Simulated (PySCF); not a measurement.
# HF/3-21G run of GeO (SMILES [O]=[Ge])

What is the vertical ionisation energy of GeO at HF/3-21G? Input form: a Python script.

Program for the calculation: PySCF 2.14.0.

9 further runs of the same task are left out: 3 that didn't finish, 6 set aside as unsound or not needed.

**Experimental background.**

Germanium monoxide is a closed-shell diatomic with ten valence electrons, isovalent with CO and SiO, and it has a short, strong and polar multiple bond.

The equilibrium Ge–O distance in the X ¹Σ⁺ ground state, compiled from spectroscopy, is 1.625 Å [2]. Two other reference works give 1.651 Å [3] and 1.650 Å [4] for the gaseous molecule. These are old values, too long by about 0.03 Å, and the shorter distance is the one to set beside a computed equilibrium geometry.

The harmonic wavenumber ωₑ of the ground state is 986.49 cm⁻¹, also a compiled spectroscopic value [2]. The observed stretching fundamental of ⁷⁴Ge¹⁶O in an inert gas matrix is 973 cm⁻¹ [5]. The two are different quantities: anharmonicity lowers the fundamental by roughly 9 cm⁻¹, and the matrix can shift it further. A harmonic calculation therefore belongs beside ωₑ.

For the strength of the bond, reference works give 669 kJ/mol [6] and, in an older compilation, a dissociation energy of 6.89 eV [7]; on a common scale they differ by about 4 kJ/mol. Both are somewhat higher than the later accepted value of roughly 660 kJ/mol. The polarity of the bond appears in a total dipole moment of 3.282 D for the gaseous molecule [1].

The compiled standard entropy of the gas, 219.91 J/(mol K) [8], is an old value, lower than later tables by about 4 J/(mol K).

Sources

[1] a printed reference work, on electric dipole moments of small molecules
[2] a printed reference work, on spectroscopic constants of ground-state diatomic molecules
[3] a printed reference work, on bond energies and lengths of gaseous monoxides
[4] a printed reference work, on bond properties of heteronuclear diatomic molecules
[5] a printed reference work, on vibrational frequencies of diatomic molecules and radicals
[6] a printed reference work, on melting points, boiling points and bond dissociation energies
[7] a printed reference work, on electron affinities and diatomic molecule dissociation energies
[8] a printed reference work, on germanium electrode potentials and thermodynamic data

This is context; the session makes no direct comparison.

## 1. The structure to begin with

GeO: 2 atoms, total charge 0, spin state singlet. As SMILES, `[O]=[Ge]`. The coordinates come from a PBE0-D4/def2-TZVP relaxation.

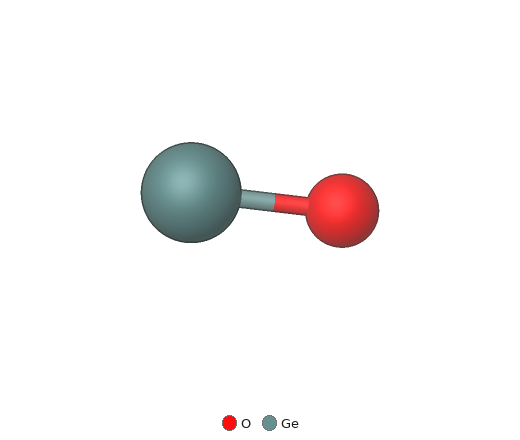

The structure, seen from a chosen angle (oxygen red, germanium teal).

## 2. The energy at HF/3-21G

calc.py reads:

```python
from pyscf import gto, scf

mol = gto.Mole()
mol.atom = '''
O        0.000000       0.000000      -0.023040
Ge       0.000000       0.000000       1.599530
'''
mol.max_memory = 1860
mol.basis = '3-21g'
mol.verbose = 3
mol.build()

mf = scf.RHF(mol)
mf.conv_tol = 1e-10
mf.kernel()
if not mf.converged:
    mf = mf.newton().run(mf.mo_coeff, mf.mo_occ)

etot = mf.e_tot
print('E = %.10f Eh' % etot)
```

On the command line:

```
$ OMP_NUM_THREADS=1 python calc.py
```

The program printed:

```text
converged SCF energy = -2139.78067427708
E = -2139.7806742771 Eh
```

Run time: 0.74 s. Hardware: 1 thread of Arm Neoverse V1, shared host; peak memory 0.1 GiB.

## 3. The doublet cation, same level

input.py reads:

```python
from pyscf import gto

mol = gto.M(
    atom='''
O      0.000000     0.000000    -0.023040
Ge     0.000000     0.000000     1.599530
''',
    charge=1,
    max_memory=1860,
    verbose=3,
    spin=1,
    basis='3-21g',
)

myscf = mol.UHF()
myscf.conv_tol = 1e-10
myscf.kernel()
if not myscf.converged:
    myscf = myscf.newton().run(myscf.mo_coeff, myscf.mo_occ)

energy = myscf.e_tot
print(f'total energy: {energy:.8f} hartree')
```

On the command line:

```
$ OMP_NUM_THREADS=1 python input.py
```

The program printed:

```text
converged SCF energy = -2139.4484278731  <S^2> = 0.78341843  2S+1 = 2.0331438
total energy: -2139.44842787 hartree
```

Wall time 0.78 s (1 thread of Arm Neoverse V1, shared host); peak memory 0.12 GiB.

## 4. Results

At HF/3-21G:

| quantity | value |
| --- | --- |
| singlet GeO: total energy | -2139.78067 Eh |
| singlet GeO: dipole moment | 3.30 D |
| singlet GeO: HOMO energy | -10.99 eV |
| singlet GeO: LUMO energy | 1.46 eV |
| singlet GeO: HOMO–LUMO gap | 12.45 eV |
| doublet cation: total energy | -2139.44843 Eh |
| doublet cation: HOMO energy (highest over α and β) | -20.37 eV |
| doublet cation: LUMO energy (lowest over α and β) | -6.97 eV |
| doublet cation: ⟨S²⟩ | 0.783 |
| vertical ionisation energy (to the doublet cation) | 9.041 eV |

The vertical ionisation energy comes to 9.04 eV (208 kcal/mol). The negative HOMO energy of the first species, 10.99 eV, lies 1.95 eV above that difference.
